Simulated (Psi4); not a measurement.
# PH (SMILES [PH]) at UBLYP/cc-pVTZ

What is the energy change on altering one bond length of PH at UBLYP/cc-pVTZ? 

The results are computed with Psi4 1.11.

2 further runs of the same task are left out: 1 that didn't finish, 1 set aside as unsound or not needed.

**What is known from experiment.**

The values here are for the free PH radical in the gas phase and its deuterated form PD, all taken from reference works. For the X ³Σ⁻ ground state, an equilibrium P–H bond length of 1.422 Å is tabulated [2]. Rotational analysis of the emission bands of ³¹P²H gives r₀ = 1.429 Å in the same state and 1.461 Å in the excited A ³Π state [3], so the bond lengthens by 0.032 Å on excitation. The r₀ values are effective lengths for the lowest vibrational level and include zero-point motion, which makes them longer than the equilibrium length by roughly 0.01 Å.

The rotational constants B₀, from the electronic emission spectrum, are 8.412 cm⁻¹ (X ³Σ⁻) and 8.025 cm⁻¹ (A ³Π) for ³¹P¹H, and 4.363 and 4.175 cm⁻¹ for the same two states of ³¹P²H [3]. Deuteration nearly halves B₀ because it almost doubles the reduced mass, while the drop from X to A in both isotopologues reflects the longer bond of the excited state. These constants also refer to the lowest vibrational level, and so lie slightly below the equilibrium constants.

The harmonic frequency ωₑ of the ground state is tabulated as 2380 cm⁻¹ [2], but this is an old value, and later measurements give about 2365 cm⁻¹. The electron affinity of the neutral radical is 1.03 eV [1].

Sources

[1] a printed reference work, on molecular dipole moments, polarizabilities and electron affinities
[2] a printed reference work, on ab initio calculations of small molecule properties
[3] a printed reference work, on spectroscopic constants of diatomic molecules

This is context; the session makes no direct comparison.

**1. The system as given**

PH has 2 atoms, charge 0, and is taken as a triplet. SMILES: `[PH]`. Geometry: relaxed at PBE0-D4/def2-TZVP.

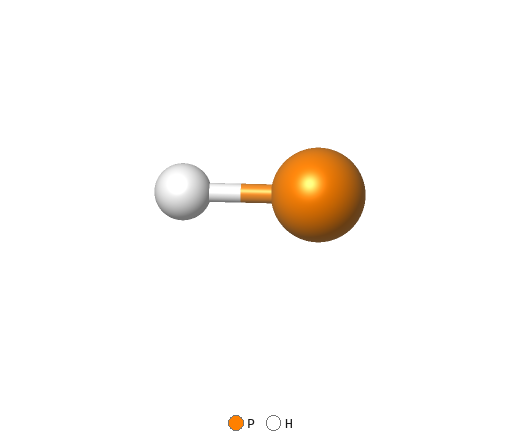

The structure, seen from a chosen angle (phosphorus orange, hydrogen white).

**2. Energy and gradient at UBLYP/cc-pVTZ**

Contents of calc.dat:

```
memory 2.2 GB

molecule geom {
  0 3
  P
  H 1 1.42829
  units angstrom
  symmetry c1
}

set globals {
  basis cc-pVTZ
  reference uks
  puream true
  e_convergence 1e-09
  d_convergence 1e-08
  scf_type pk
  dft_radial_points 99
  dft_spherical_points 590
  maxiter 100
}

energy_value, wavefunction = gradient("blyp", return_wfn=True)
oeprop(wavefunction, "MAYER_INDICES", "WIBERG_LOWDIN_INDICES", "MULLIKEN_CHARGES")
```

The run is started by

```bash
$ psi4 calc.dat calc.out -n 1
```

calc.out:

```text
[...]
  Running in c1 symmetry.
[...]
  Nuclear repulsion =    5.557455530774563
[...]
  Multiplicity = 3
[...]
  Nalpha       = 9
  Nbeta        = 7
[...]
    Number of basis functions: 48
[...]
   @UKS iter   1:  -341.84860831563998   -2.63483e-01   6.14003e-03 ADIIS/DIIS
[...]
   @UKS iter  10:  -341.88755925076430   -1.08002e-12   6.54056e-10 DIIS
[...]
   @S^2 Observed:                2.004684937E+00
[...]
    Orbital Energies [Eh]
    ---------------------
    Alpha Occupied:
       1A    -76.422741     2A     -6.332378     3A     -4.560556
       4A     -4.560556     5A     -4.553826     6A     -0.554566
       7A     -0.305403     8A     -0.214042     9A     -0.214042
    Alpha Virtual:
      10A      0.004853    11A      0.142845    12A      0.224781
      13A      0.224781    14A      0.231538    15A      0.231538
      16A      0.239312    17A      0.239312    18A      0.239573
      19A      0.355746    20A      0.514214    21A      0.765173
      22A      0.765173    23A      1.015669    24A      1.164078
      25A      1.164078    26A      1.166990    27A      1.166990
[...]
  @UKS Final Energy:  -341.88755925076430
   => Energetics <=
    Nuclear Repulsion Energy =              5.5574555307745630
    One-Electron Energy =                -483.2151192510149258
    Two-Electron Energy =                 159.3012381134690258
    DFT Exchange-Correlation Energy =     -23.5311336439929981
    Empirical Dispersion Energy =           0.0000000000000000
    VV10 Nonlocal Energy =                  0.0000000000000000
    Total Energy =                       -341.8875592507642978
[...]
 Multipole Moments:
 ------------------------------------------------------------------------------------
     Multipole            Electronic (a.u.)      Nuclear  (a.u.)        Total (a.u.)
 ------------------------------------------------------------------------------------
 L = 1.  Multiply by 2.5417464519 to convert [e a0] to [Debye]
 Dipole X            :          0.0000000            0.0000000            0.0000000
 Dipole Y            :         -0.0000000            0.0000000           -0.0000000
 Dipole Z            :         -1.1735443            1.3381952            0.1646510
 Magnitude           :                                                    0.1646510
[...]
  -Total Gradient:
     Atom            X                  Y                   Z
    ------   -----------------  -----------------  -----------------
       1        0.000000000000    -0.000000000000     0.005179508347
       2       -0.000000000000    -0.000000000000    -0.005179403340
[...]
  Mulliken Charges: (a.u.)
   Center  Symbol    Alpha    Beta     Spin     Total
       1     P     8.52750  6.48899  2.03850 -0.01649
       2     H     0.47250  0.51101 -0.03850  0.01649
   Total alpha =  9.00000, Total beta =  7.00000, Total charge =  0.00000
  Mayer Bond Indices:
  Total Bond Index:
  Irrep: 1 Size: 2 x 2
                 1                   2
[...]
```

Wall time 20 s (1 thread of Intel Xeon at 2.50GHz (Skylake/Cascade Lake), shared host); peak memory 0.56 GiB.

**3. The distorted shape**

Contents of job.dat:

```
memory 2200 MB

molecule molecule1 {
  0 3
  P
  H 1 1.6425
  symmetry c1
}

set reference uks
set puream true
set e_convergence 1e-09
set d_convergence 1e-08
set scf_type pk
set dft_radial_points 99
set dft_spherical_points 590
set maxiter 100

energy_value, wavefunction = gradient("blyp/cc-pVTZ", return_wfn=True)
oeprop(wavefunction, "MAYER_INDICES", "DIPOLE", "MULLIKEN_CHARGES", title="BLYP")
```

The run is started by

```bash
$ psi4 -n 1 job.dat job.out
```

job.out (excerpt; [...] marks lines left out):

```text
[...]
  Running in c1 symmetry.
[...]
  Nuclear repulsion =    4.832668590593609
[...]
  Multiplicity = 3
[...]
  Nalpha       = 9
  Nbeta        = 7
[...]
    Number of basis functions: 48
[...]
   @UKS iter   1:  -341.84629774857217   -3.10541e-01   5.67194e-03 ADIIS/DIIS
[...]
   @UKS iter  10:  -341.87776909199999   -7.50333e-12   1.75138e-09 DIIS
[...]
   @S^2 Observed:                2.005297413E+00
[...]
  @UKS Final Energy:  -341.87776909199999
   => Energetics <=
    Nuclear Repulsion Energy =              4.8326685905936086
    One-Electron Energy =                -481.7146231439256212
    Two-Electron Energy =                 158.4870900687040773
    DFT Exchange-Correlation Energy =     -23.4829046073719887
    Empirical Dispersion Energy =           0.0000000000000000
    VV10 Nonlocal Energy =                  0.0000000000000000
    Total Energy =                       -341.8777690919999941
[...]
  -Total Gradient:
     Atom            X                  Y                   Z
    ------   -----------------  -----------------  -----------------
       1       -0.000000000000    -0.000000000000    -0.044381810864
       2        0.000000000000     0.000000000000     0.044381801128
[...]
 Multipole Moments:
 ------------------------------------------------------------------------------------
     Multipole            Electronic (a.u.)      Nuclear  (a.u.)        Total (a.u.)
 ------------------------------------------------------------------------------------
 L = 1.  Multiply by 2.5417464519 to convert [e a0] to [Debye]
 Dipole X            :          0.0000000            0.0000000            0.0000000
 Dipole Y            :         -0.0000000            0.0000000           -0.0000000
 Dipole Z            :         -1.4987907            1.5388931            0.0401024
 Magnitude           :                                                    0.0401024
[...]
  Mulliken Charges: (a.u.)
   Center  Symbol    Alpha    Beta     Spin     Total
       1     P     8.51615  6.46177  2.05438  0.02208
       2     H     0.48385  0.53823 -0.05438 -0.02208
   Total alpha =  9.00000, Total beta =  7.00000, Total charge =  0.00000
  Mayer Bond Indices:
  Total Bond Index:
  Irrep: 1 Size: 2 x 2
                 1                   2
[...]
```

It took 22 s on 1 thread of Intel Xeon at 2.50GHz (Skylake/Cascade Lake), shared host; peak memory 0.56 GiB.

**4. Results**

At UBLYP/cc-pVTZ:

| quantity | value |
| --- | --- |
| first shape: total energy | -341.88756 Eh |
| first shape: dipole moment | 0.42 D |
| first shape: HOMO energy (highest over α and β) | -5.82 eV |
| first shape: LUMO energy (lowest over α and β) | -3.99 eV |
| first shape: ⟨S²⟩ | 2.005 |
| first shape: largest force on an atom | 0.266 eV/Å |
| distorted shape: total energy | -341.87777 Eh |
| distorted shape: dipole moment | 0.10 D |
| distorted shape: HOMO energy (highest over α and β) | -5.87 eV |
| distorted shape: LUMO energy (lowest over α and β) | -4.03 eV |
| distorted shape: ⟨S²⟩ | 2.005 |
| distorted shape: largest force on an atom | 2.282 eV/Å |
| energy change with the P1–H2 bond stretched from 1.428 to 1.643 Å | 0.266 eV |

**Reading.** With the P1–H2 bond stretched from 1.428 to 1.643 Å the energy rises by 0.27 eV (6.1 kcal/mol). The first shape isn't relaxed at this level, so the change isn't measured from a minimum. The largest force (first shape) is 0.27 eV/Å: the shape isn't a stationary point for this species at this level.
